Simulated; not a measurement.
# GeH4: harmonic frequencies at the relaxed geometry

At which frequencies does GeH4 vibrate? Aim: harmonic frequencies at the relaxed geometry, for GeH4, run from a script. SMILES: [GeH4].

Program: an electronic-structure code, driven from Python. Level of theory: B3LYP/def2-SVP. These are calculated values, not measurements.

**Experimental background.**

All the values below are taken from reference works and serve as general checks on a calculation rather than fine tests.

The Ge-H bond length of the tetrahedral molecule is given as 1.5251 Å, from infrared and Raman spectroscopy [2], and as 1.527 Å [1]. The two differ by about 0.002 Å, so either can serve as the reference for a computed geometry.

The fundamentals from vibrational spectroscopy are ν1 (a1) at 2106 cm⁻¹, ν2 (e) at 930.9 cm⁻¹, ν3 (t2) at 2113.6 cm⁻¹ and ν4 (t2) at 819.3 cm⁻¹ [3]. The antisymmetric stretch is also listed at 2114 cm⁻¹ [1]. In these older values the two stretches lie about 8 cm⁻¹ apart; later high-resolution work puts them closer still, within roughly 1 cm⁻¹, so their order is a poor test of a harmonic calculation. Against a static calculation, zero-point motion lengthens the bond by roughly 0.01 Å, and anharmonicity lowers the stretching fundamentals by roughly 80 cm⁻¹ from their harmonic values.

Soft X-ray absorption shows Ge 3p excitation lines at 124.7 and 129.7 eV [4]. These compare with energies of core-excited states, not with ground-state orbital energies.

The ⁷³Ge NMR shift is −283.7 ppm relative to Me4Ge [5], probably measured in the liquid or in solution rather than in the gas, so it is only a rough guide for the free molecule; a computed counterpart needs the shielding of both molecules at the same level of theory.

Two energies call for caution. The proton affinity, for formation of GeH5⁺, is 166.2 kcal/mol from work of 1980 [6]; it is tied to the scale of its time, and the later scale is higher. The first ionisation potential is listed as 11.33 eV [6], an old onset value well above the adiabatic threshold of about 10.5 eV from later photoionisation work, and it is not a sound reference for an adiabatic calculation.

Sources

[1] a printed reference work, on XH stretching frequencies of simple hydrides
[2] a printed reference work, on gas-phase molecular structures, bond lengths and angles
[3] a printed reference work, on vibrational frequencies of small polyatomic molecules
[4] a printed reference work, on synchrotron absorption and photoionization spectroscopy of molecules
[5] a printed reference work, on NMR chemical shifts of germanium, tin and lead
[6] a printed reference work, on gas-phase ion energetics and ionization potentials

The runs below aren't set against these values.

## 1. Starting point

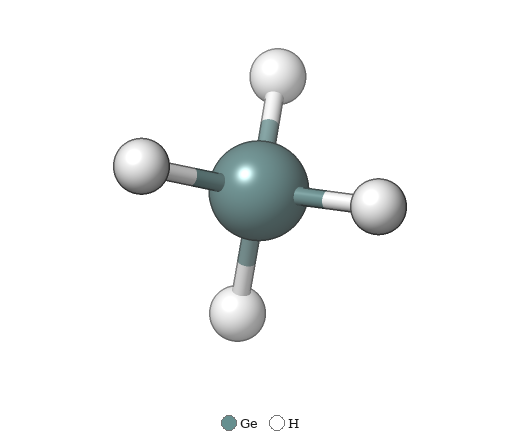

The structure that the script starts from, seen from a chosen angle (germanium teal, hydrogen white).

geh4.xyz, read by the script:

```xyz
5

Ge   -0.00000   -0.00000   -0.00000
H    -0.62570   -0.89360   -1.10140
H     0.57990   -0.89560    1.12450
H    -1.08950    0.93090    0.59100
H     1.13540    0.85830   -0.61410
```

## 2. Script

Contents of geh4_freq.py:

```python
"""Vibrations and zero-point energy of GeH4."""

from dataclasses import dataclass
import itertools
import warnings

import dft as az
from ase.data import atomic_numbers, covalent_radii
import numpy as np


@dataclass
class Settings:
    basis_set: str = "def2-SVP"
    functional: str = "b3lyp"


opts = Settings()

warnings.simplefilter("ignore", az.DeckWarning)

geometry = az.Crystal.molecule_from_extxyz("geh4.xyz")

base = (
    geometry.calculation()
    .basis(gaussian=opts.basis_set)
    .functional(opts.functional)
)
symbols = [site.symbol for site in geometry.cartesian_sites]
start = np.array([site.position_ang for site in geometry.cartesian_sites], dtype=float)
data = base.relax(force_tolerance=0.003).run().report
end = np.array(data["positions_ang"])

# pairs closer than 1.2 times the sum of covalent radii, before or after
radius = [covalent_radii[atomic_numbers[s]] for s in symbols]
span = lambda where, i, j: np.linalg.norm(where[i] - where[j])
bonded = [(i, j) for i, j in itertools.combinations(range(len(symbols)), 2) if min(span(start, i, j), span(end, i, j)) < 1.2 * (radius[i] + radius[j])]
print("pair        before    after (A)")
for i, j in bonded:
    print(f"{symbols[i]}{i}-{symbols[j]}{j}".ljust(10), f"{span(start, i, j):8.4f} {span(end, i, j):8.4f}")
for first, second in list(itertools.combinations(bonded, 2)):
    shared = set(first) & set(second)
    if shared and symbols[(j := shared.pop())] != "H":
        i, k = sorted((set(first) | set(second)) - {j})
        u, v = end[i] - end[j], end[k] - end[j]
        angle = np.degrees(np.arccos(np.clip(u @ v / np.linalg.norm(u) / np.linalg.norm(v), -1, 1)))
        print(f"final angle {symbols[i]}{i}-{symbols[j]}{j}-{symbols[k]}{k}: {angle:.2f} deg")

# frequencies need a stationary point, so they are taken at the relaxed geometry
minimum = az.Crystal.molecule()
for symbol, place in zip(symbols, end):
    minimum = minimum.atom(symbol, place.tolist())
vibrating = (
    minimum.calculation()
    .basis(gaussian=opts.basis_set)
    .functional(opts.functional)
    .phonons(temperatures=(298.15, 498.15, 100))
)
vib = vibrating.run().report["vibrations"]
sums = vib["harmonic_sums"]
modes = [m["omega_inv_cm"] for m in sums["modes_at_gamma"] if m["rigid_motion"] == "no"]
print("frequencies (1/cm):", " ".join(f"{w:.0f}" for w in modes))
print("imaginary modes:", sum(w < 0 for w in modes), " zero-point energy:", round(sums["zero_point_energy_ev"], 4), "eV")
print("T (K)   F_vib (eV)   S_vib (meV/K)   C_vib (meV/K)")
for row in zip(sums["temperatures_k"], sums["vibrational_free_energy_ev"], vib["entropy_ev_per_k"], vib["heat_capacity_ev_per_k"]):
    print(f"{row[0]:6.1f} {row[1]:11.4f} {1000 * row[2]:13.4f} {1000 * row[3]:15.4f}")
```

## 3. What the engine is handed

The engine receives this input (first run):

```yaml
crystal:
  periodic: [false, false, false]
  atoms:
    - { symbol: Ge, position_ang: [-0.0, -0.0, -0.0] }
    - { symbol: H, position_ang: [-0.6257, -0.8936, -1.1014] }
    - { symbol: H, position_ang: [0.5799, -0.8956, 1.1245] }
    - { symbol: H, position_ang: [-1.0895, 0.9309, 0.591] }
    - { symbol: H, position_ang: [1.1354, 0.8583, -0.6141] }
basis:
  gaussian:
    orbitals: def2-SVP
hamiltonian:
  xc: b3lyp
relax:
  f_tol: 0.003
```

## 4. The run

The run is started by

```
$ python geh4_freq.py
```

The log of the run:

```text
pair        before    after (A)
Ge0-H1       1.5502   1.5403
Ge0-H2       1.5501   1.5402
Ge0-H3       1.5501   1.5402
Ge0-H4       1.5501   1.5402
final angle H1-Ge0-H2: 109.47 deg
final angle H1-Ge0-H3: 109.47 deg
final angle H1-Ge0-H4: 109.47 deg
final angle H2-Ge0-H3: 109.47 deg
final angle H2-Ge0-H4: 109.47 deg
final angle H3-Ge0-H4: 109.47 deg
frequencies (1/cm): 826 826 826 926 926 2142 2148 2148 2148
imaginary modes: 0  zero-point energy: 0.8006 eV
T (K)   F_vib (eV)   S_vib (meV/K)   C_vib (meV/K)
 298.1      0.7986        0.0354          0.1208
 398.1      0.7928        0.0830          0.2111
 498.1      0.7817        0.1390          0.2893
```

Run time: 9.8 s. Hardware: 1 thread of Intel Xeon 6975P-C (Granite Rapids), shared host; peak memory 0.19 GiB.

## 5. Inputs of later runs

The engine's inputs for the other runs:

Run 2, against run 1:

```diff
@@ -4,5 +4,5 @@
-    - { symbol: Ge, position_ang: [-0.0, -0.0, -0.0] }
-    - { symbol: H, position_ang: [-0.6257, -0.8936, -1.1014] }
-    - { symbol: H, position_ang: [0.5799, -0.8956, 1.1245] }
-    - { symbol: H, position_ang: [-1.0895, 0.9309, 0.591] }
-    - { symbol: H, position_ang: [1.1354, 0.8583, -0.6141] }
+    - { symbol: Ge, position_ang: [1.4107690950467532e-05, -3.2836807634710073e-06, -5.3660650180744535e-06] }
+    - { symbol: H, position_ang: [-0.6216888730139383, -0.8878700299430714, -1.0943334888772085] }
+    - { symbol: H, position_ang: [0.5761903021556981, -0.8899187325486919, 1.1173297799764526] }
+    - { symbol: H, position_ang: [-1.0825662892411152, 0.9249609058306515, 0.5872174215052766] }
+    - { symbol: H, position_ang: [1.128150752408405, 0.8528311403418752, -0.6102083465395024] }
@@ -14,2 +14,5 @@
-relax:
-  f_tol: 0.003
+phonons:
+  temperatures:
+    t_min: 298.15
+    t_max: 498.15
+    t_step: 100.0
```

## 6. Run by run

From the records of these 2 runs:

```csv
run,kind of run,energy from run 1 (eV),SCF cycles in all,CPU time (s)
1,relaxation,0.0000,32,2
2,phonons,0.0000,106,7.4
```

## 7. How the relaxation of run 1 went

Step by step:

```csv
step,energy from step 1 (eV),largest force component (eV/Å)
1,0.0000,0.1206
2,-0.0032,0.0128
3,-0.0033,0.0001
```

Step 1 is the start.

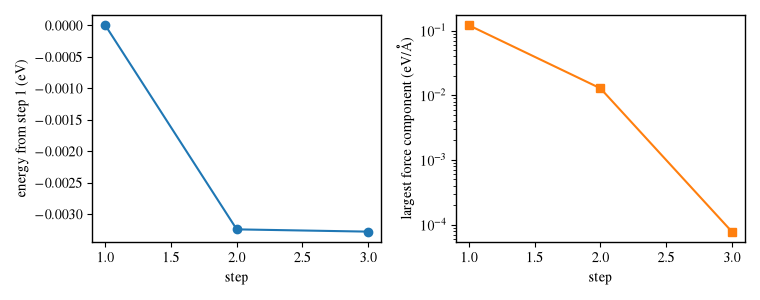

Energy and largest force along the relaxation.

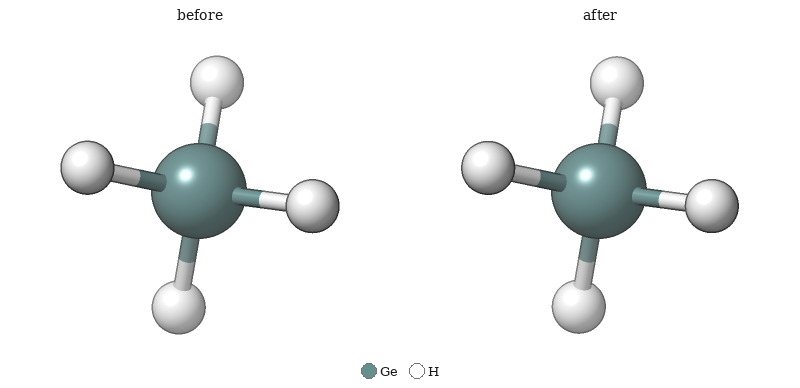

The structure before (left) and after (right) the relaxation, drawn at the same scale. The change is too small to see at this scale.

Before: Bond lengths: Ge1–H2 1.550 Å, Ge1–H3 1.550 Å, Ge1–H4 1.550 Å, Ge1–H5 1.550 Å. Angles: H2–Ge1–H3 109.5°, H2–Ge1–H4 109.5°, H2–Ge1–H5 109.5°, H3–Ge1–H4 109.5°, H3–Ge1–H5 109.5°, H4–Ge1–H5 109.5°.

After: Bond lengths: Ge1–H2 1.540 Å, Ge1–H3 1.540 Å, Ge1–H4 1.540 Å, Ge1–H5 1.540 Å. Angles: H2–Ge1–H3 109.5°, H2–Ge1–H4 109.5°, H2–Ge1–H5 109.5°, H3–Ge1–H4 109.5°, H3–Ge1–H5 109.5°, H4–Ge1–H5 109.5°.

## 8. Harmonic frequencies

Frequencies (cm⁻¹; negative: imaginary): 826, 826, 826, 926, 926, 2142, 2148, 2148, 2148.

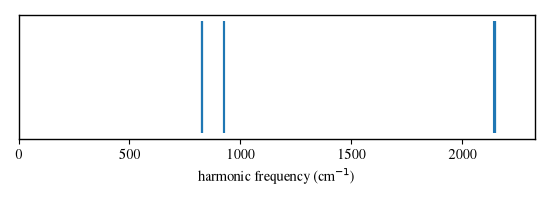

The harmonic frequencies as lines of equal height (no intensities).

## 9. Summary of results

| quantity | value |
| --- | --- |
| runs compared | 2 |
| moves of the relaxation of run 1 | 2 |
| energy gained in run 1 | 0.003 eV |
| last largest force component of run 1 | 0.0001 eV/Å |
| highest frequency | 2148 cm⁻¹ |
| imaginary modes | 0 |
| zero-point energy | 0.801 eV |

**Reading.** Run 1: The relaxation took 2 moves; the largest shift is 0.010 Å. The start was already close to the minimum. All frequencies are real, so the geometry is a minimum. The values are harmonic; measured fundamentals also hold anharmonic shifts, mostly downward for stretches. Caveats:
- The frequencies are harmonic and unscaled, in a modest basis.
- b3lyp holds the VWN-RPA fit, as in Gaussian; the form of ORCA and Turbomole is b3lyp5.
